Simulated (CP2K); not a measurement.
# A workflow on SF2 (sulfur difluoride), part 3 of 4

CP2K 2026.2. The steps go on from the part before.

## 4. The excited states at HSE06/DZVP-MOLOPT-PBE0-GTH (core potential, admm exchange PBEX, admm type ADMM2, dipole form LENGTH) (run 7)

The input, molecule.xyz:

```xyz
3

F      0.440140     1.116450     0.365400
S     -0.601990     0.126530    -0.315250
F      0.161840    -1.242970    -0.050150
```

The input, mol.inp:

```
&GLOBAL
   PROJECT mol
   RUN_TYPE ENERGY
   PRINT_LEVEL MEDIUM
&END GLOBAL
&FORCE_EVAL
   METHOD QUICKSTEP
   &DFT
      BASIS_SET_FILE_NAME BASIS_MOLOPT_UZH
      BASIS_SET_FILE_NAME BASIS_ADMM_UZH
      POTENTIAL_FILE_NAME POTENTIAL_UZH
      # Quickstep
      &QS
         METHOD GPW
         EPS_DEFAULT 1.0E-10
      &END QS
      # plane-wave cutoff in Ry
      &MGRID
         CUTOFF 600
         REL_CUTOFF 50
         NGRIDS 4
      &END MGRID
      # cluster boundary conditions
      &POISSON
         PERIODIC NONE
         POISSON_SOLVER WAVELET
      &END POISSON
      &SCF
         SCF_GUESS ATOMIC
         EPS_SCF 1.0E-06
         MAX_SCF 150
         &DIAGONALIZATION
            ALGORITHM STANDARD
         &END DIAGONALIZATION
         &MIXING
            METHOD DIRECT_P_MIXING
            ALPHA 0.4
         &END MIXING
      &END SCF
      &XC
         &XC_FUNCTIONAL
            &HYB_GGA_XC_HSE06
            &END HYB_GGA_XC_HSE06
         &END XC_FUNCTIONAL
         # exact exchange
         &HF
            FRACTION 0.25
            &SCREENING
               EPS_SCHWARZ 1.0E-09
            &END SCREENING
            &INTERACTION_POTENTIAL
               POTENTIAL_TYPE SHORTRANGE
               OMEGA 0.11
            &END INTERACTION_POTENTIAL
            &MEMORY
               MAX_MEMORY 1750
            &END MEMORY
         &END HF
      &END XC
      &AUXILIARY_DENSITY_MATRIX_METHOD
         ADMM_TYPE ADMM2
         EXCH_CORRECTION_FUNC PBEX
      &END AUXILIARY_DENSITY_MATRIX_METHOD
      # extra output
      &PRINT
         &MOMENTS
            PERIODIC F
            REFERENCE COM
            MAX_MOMENT 1
         &END MOMENTS
         &MO ON
            ENERGIES T
            OCCUPATION_NUMBERS T
            NDIGITS 6
            &EACH
               QS_SCF 0
            &END EACH
            ADD_LAST NUMERIC
         &END MO
         &HIRSHFELD OFF
         &END HIRSHFELD
      &END PRINT
   &END DFT
   # atoms, cell and kinds
   &SUBSYS
      &CELL
         ABC 9.4 9.4 9.4
         PERIODIC NONE
      &END CELL
      &TOPOLOGY
         COORD_FILE_NAME molecule.xyz
         COORD_FILE_FORMAT XYZ
         &CENTER_COORDINATES
         &END CENTER_COORDINATES
      &END TOPOLOGY
      &KIND F
         BASIS_SET ORB DZVP-MOLOPT-PBE0-GTH-q7
         BASIS_SET AUX_FIT admm-dzp-q7
         POTENTIAL GTH-PBE0-q7
      &END KIND
      &KIND S
         BASIS_SET ORB DZVP-MOLOPT-PBE0-GTH-q6
         BASIS_SET AUX_FIT admm-dzp-q6
         POTENTIAL GTH-PBE0-q6
      &END KIND
   &END SUBSYS
   &PROPERTIES
      &TDDFPT
         NSTATES 4
         MAX_ITER 50
         CONVERGENCE [eV] 1.0E-04
         &DIPOLE_MOMENTS
            DIPOLE_FORM LENGTH
         &END DIPOLE_MOMENTS
      &END TDDFPT
   &END PROPERTIES
&END FORCE_EVAL
```

On the command line:

```bash
$ OMP_NUM_THREADS=2 cp2k.psmp mol.inp > mol.out
```

Log:

```text
CP2K| version string:                                       CP2K version 2026.2
 CP2K| Input file name                                                   mol.inp

 GLOBAL| Basis set file name                                    BASIS_MOLOPT_UZH
 GLOBAL| Potential file name                                       POTENTIAL_UZH
 GLOBAL| Coordinate file name                                       molecule.xyz
 GLOBAL| Method name                                                        CP2K
 GLOBAL| Project name                                                        mol
 GLOBAL| Run type                                                         ENERGY
 GLOBAL| FFT library                                                       FFTW3
 GLOBAL| Diagonalization library                                       ScaLAPACK
 GLOBAL| Global print level                                               MEDIUM
 GLOBAL| Total number of message passing processes                             1
 GLOBAL| Number of threads for this process                                    2
 GLOBAL| CPU model name                                                  UNKNOWN

 CELL| Volume [angstrom^3]:                                           830.584000
 CELL| Vector a [angstrom]:       9.400     0.000     0.000   |a| =     9.400000
 CELL| Vector b [angstrom]:       0.000     9.400     0.000   |b| =     9.400000
 CELL| Vector c [angstrom]:       0.000     0.000     9.400   |c| =     9.400000
 CELL| Angle (b,c), alpha [degree]:                                    90.000000
 CELL| Angle (a,c), beta  [degree]:                                    90.000000
 CELL| Angle (a,b), gamma [degree]:                                    90.000000
 CELL| Numerically orthorhombic:                                             YES
 CELL| Periodicity                                                          NONE

 GENERATE|  Preliminary Number of Bonds generated:                             0
 GENERATE|  Achieved consistency in connectivity generation.

 DFT| Spin restricted Kohn-Sham (RKS) calculation                            RKS
 DFT| Multiplicity                                                             1
 DFT| Number of spin states                                                    1
 DFT| Charge                                                                   0
 DFT| Self-interaction correction (SIC)                                       NO
 DFT| Cutoffs: density                                              1.000000E-10
 DFT|          gradient                                             1.000000E-10
 DFT|          tau                                                  1.000000E-10
 DFT|          cutoff_smoothing_range                               0.000000E+00
 DFT| XC density smoothing                                                  NONE
 DFT| XC derivatives                                                          PW

 FUNCTIONAL| HYB_GGA_XC_HSE06:
 FUNCTIONAL| {scale=1.000, spin-unpolarized}

 QS| Method:                                                                 GPW
 QS| Density plane wave grid type                        NON-SPHERICAL FULLSPACE
 QS| Number of grid levels:                                                    4
 QS| Density cutoff [a.u.]:                                                300.0
 QS| Multi grid cutoff [a.u.]: 1) grid level                               300.0
 QS|                           2) grid level                               100.0
 QS|                           3) grid level                                33.3
 QS|                           4) grid level                                11.1
 QS| Grid level progression factor:                                          3.0
 QS| Relative density cutoff [a.u.]:                                        25.0
 QS| Interaction thresholds: eps_pgf_orb:                                1.0E-05
 QS|                         eps_filter_matrix:                          0.0E+00
 QS|                         eps_core_charge:                            1.0E-12
 QS|                         eps_rho_gspace:                             1.0E-10
 QS|                         eps_rho_rspace:                             1.0E-10
 QS|                         eps_gvg_rspace:                             1.0E-05
 QS|                         eps_ppl:                                    1.0E-02
 QS|                         eps_ppnl:                                   1.0E-07

 ADMM| Specific ADMM type specified                                        ADMM2
 ADMM| Density matrix purification method                                   NONE
 ADMM| Orbital projection on ADMM basis
 ADMM| eps_filter                                                0.000000000
 ADMM| Exchange functional in correction term                               PBEX

 ATOMIC KIND INFORMATION

  1. Atomic kind: F                                     Number of atoms:       2

     Orbital Basis Set                                   DZVP-MOLOPT-PBE0-GTH-q7

       Number of orbital shell sets:                                           1
       Number of orbital shells:                                               5
       Number of primitive Cartesian functions:                                5
       Number of Cartesian basis functions:                                   14
       Number of spherical basis functions:                                   13
       Norm type:                                                              2

     Auxiliary Fit Basis Set                                         admm-dzp-q7

[... 140 lines left out ...]
  Step     Update method      Time    Convergence         Total energy    Change
[... 17 lines left out ...]
  *** SCF run converged in    14 steps ***
[... 8 lines left out ...]
  Core Hamiltonian energy:                                     41.73545618930930
  Hartree energy:                                              66.31627247835675
  Exchange-correlation energy:                                 -9.31761219934854
  Hartree-Fock Exchange energy:                                -2.15271235231589
[... 1 line left out ...]
  Total energy:                                               -58.54728075460133
[... 27 lines left out ...]
  Dipoles are based on the traditional operator.
  Dipole moment [Debye]
[... 20 lines left out ...]
 TDDFPT| Davidson iteration convergence                                0.367E-05
[... 22 lines left out ...]
          Step            Time         Convergence           Conv. states
[... 2 lines left out ...]
    State    Exc. energy (eV)      Convergence (eV)
[... 7 lines left out ...]
    State    Exc. energy (eV)      Convergence (eV)
[... 5 lines left out ...]
             2            13.0          5.3198E-02                      0

    State    Exc. energy (eV)      Convergence (eV)
        1       3.3784569            -3.8106E-04
        2       4.9240939            -1.8293E-03
        3       9.0359544            -1.2404E-02
        4       9.2570009            -5.1396E-01

             3            14.0          1.8888E-02                      0

    State    Exc. energy (eV)      Convergence (eV)
        1       3.3784543            -2.6389E-06
        2       4.9240811            -1.2722E-05
        3       9.0355228            -4.3158E-04
        4       9.2377904            -1.9210E-02

             4            14.3          7.0597E-04                      2

    State    Exc. energy (eV)      Convergence (eV)
        1       3.3784543            -7.8855E-09
        2       4.9240810            -9.9570E-08
        3       9.0355017            -2.1105E-05
        4       9.2367050            -1.0854E-03

             5            12.8          3.9888E-05                      3

    State    Exc. energy (eV)      Convergence (eV)
        1       3.3784543            -1.8909E-11
        2       4.9240810            -1.8622E-09
        3       9.0355005            -1.2128E-06
        4       9.2366893            -1.5733E-05

             6            12.6          5.7817E-07                      4

 -------------------------------------------------------------------------------
 -  TDDFPT run converged in 6 iteration(s)
 -------------------------------------------------------------------------------

 R-TDDFPT states of multiplicity 1
 Transition dipoles calculated using length formulation

         State    Excitation        Transition dipole (a.u.)        Oscillator
         number   energy (eV)       x           y           z     strength (a.u.)
         ------------------------------------------------------------------------
 TDDFPT|      1       3.37845  -4.7762E-05  9.5984E-06 -7.2523E-05   6.31783E-10
 TDDFPT|      2       4.92408  -1.4143E-01 -2.8867E-02  2.5846E-01   1.05721E-02
 TDDFPT|      3       9.03550   1.2442E-01 -2.7088E-02  6.4815E-02   4.51942E-03
 TDDFPT|      4       9.23669  -5.4053E-02 -4.5925E-01 -8.1437E-02   4.98891E-02

 TDDFPT : CheckSum E =   0.52310341E+00

 TDDFPT : CheckSum F =   0.51196860E-01

 -------------------------------------------------------------------------------
 -                            Excitation analysis                              -
 -------------------------------------------------------------------------------
        State             Occupied              Virtual             Excitation
        number             orbital              orbital             amplitude
 -------------------------------------------------------------------------------
             1   3.37845 eV
                                10                   11              -0.999274
             2   4.92408 eV
                                10                   12               0.993632
                                 6                   12              -0.056528
             3   9.03550 eV
                                 8                   11               0.983117
                                 9                   12               0.137956
                                 5                   12              -0.087622
                                 4                   11               0.063772
             4   9.23669 eV
                                 9                   11              -0.825994
                                 8                   12               0.524434
                                 5                   11              -0.130631
                                10                   15              -0.114962
                                 4                   12               0.077629
 -------------------------------------------------------------------------------

 -------------------------------------------------------------------------------
 -                            Natural Orbital analysis                         -
 -------------------------------------------------------------------------------
   STATE NR.      1             3.37845 eV
     Particle-Hole state: 1   Spin:1     Eigenvalue: 0.99905   Sum Eigv: 0.99905
   STATE NR.      2             4.92408 eV
     Particle-Hole state: 1   Spin:1     Eigenvalue: 0.99528   Sum Eigv: 0.99528
   STATE NR.      3             9.03550 eV
     Particle-Hole state: 1   Spin:1     Eigenvalue: 0.97126   Sum Eigv: 0.97126
     Particle-Hole state: 2   Spin:1     Eigenvalue: 0.02716   Sum Eigv: 0.99842
   STATE NR.      4             9.23669 eV
     Particle-Hole state: 1   Spin:1     Eigenvalue: 0.70068   Sum Eigv: 0.70068
     Particle-Hole state: 2   Spin:1     Eigenvalue: 0.28307   Sum Eigv: 0.98376
 -------------------------------------------------------------------------------

 ENERGY| Total FORCE_EVAL ( QS ) energy [hartree]            -58.547280754601331

 MEMORY| Estimated peak process memory [MiB]                                2231

 -------------------------------------------------------------------------------
 ----                             MULTIGRID INFO                            ----
 -------------------------------------------------------------------------------
 count for grid        1:           3701          cutoff [a.u.]          300.00
 count for grid        2:           3785          cutoff [a.u.]          100.00
 count for grid        3:           1491          cutoff [a.u.]           33.33
 count for grid        4:            486          cutoff [a.u.]           11.11
 total gridlevel count  :           9463

 -------------------------------------------------------------------------------
 -                                                                             -
 -                                T I M I N G                                  -
 -                                                                             -
 -------------------------------------------------------------------------------
 SUBROUTINE                       CALLS  ASD         SELF TIME        TOTAL TIME
                                MAXIMUM       AVERAGE  MAXIMUM  AVERAGE  MAXIMUM
 CP2K                                 1  1.0    0.143    0.143  155.773  155.773
 qs_energies                          1  2.0    0.000    0.000  154.683  154.683
 fft_wrap_pw1pw2                   1354 11.3    0.029    0.029   95.740   95.740
 fft_wrap_pw1pw2_300                889 12.4   13.131   13.131   94.162   94.162
 qs_energies_properties               1  3.0    0.000    0.000   83.552   83.552
 tddfpt                               1  4.0    0.000    0.000   83.552   83.552
 tddfpt_energies                      1  5.0    0.000    0.000   83.534   83.534
 tddfpt_davidson_solver               1  6.0    0.001    0.001   79.100   79.100
 tddfpt_compute_Aop_evects            6  7.0    0.000    0.000   79.071   79.071
 fhxc_kernel                          6  8.0    0.003    0.003   78.517   78.517
 scf_env_do_scf                       1  3.0    0.000    0.000   70.633   70.633
 scf_env_do_scf_inner_loop           14  4.0    0.001    0.001   70.633   70.633
 qs_ks_update_qs_env                 14  5.0    0.000    0.000   67.325   67.325
 rebuild_ks_matrix                   14  6.0    0.000    0.000   67.324   67.324
 qs_ks_build_kohn_sham_matrix        14  7.0    0.002    0.002   67.324   67.324
 -------------------------------------------------------------------------------

 -------------------------------------------------------------------------------
```

Run time: 2.6 min. Hardware: 2 threads of Arm Neoverse V1, shared host; peak memory 2.3 GiB.

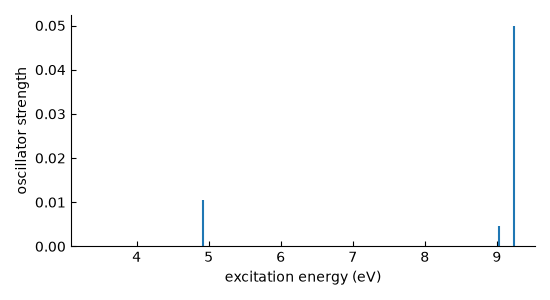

Vertical excitations as sticks.

The roots found:

| excited state | energy (eV) | strength |
| --- | --- | --- |
| 1 | 3.378 | 0.0000 |
| 2 | 4.924 | 0.0106 |
| 3 | 9.036 | 0.0045 |
| 4 | 9.237 | 0.0499 |

[end of part 3 of 4]
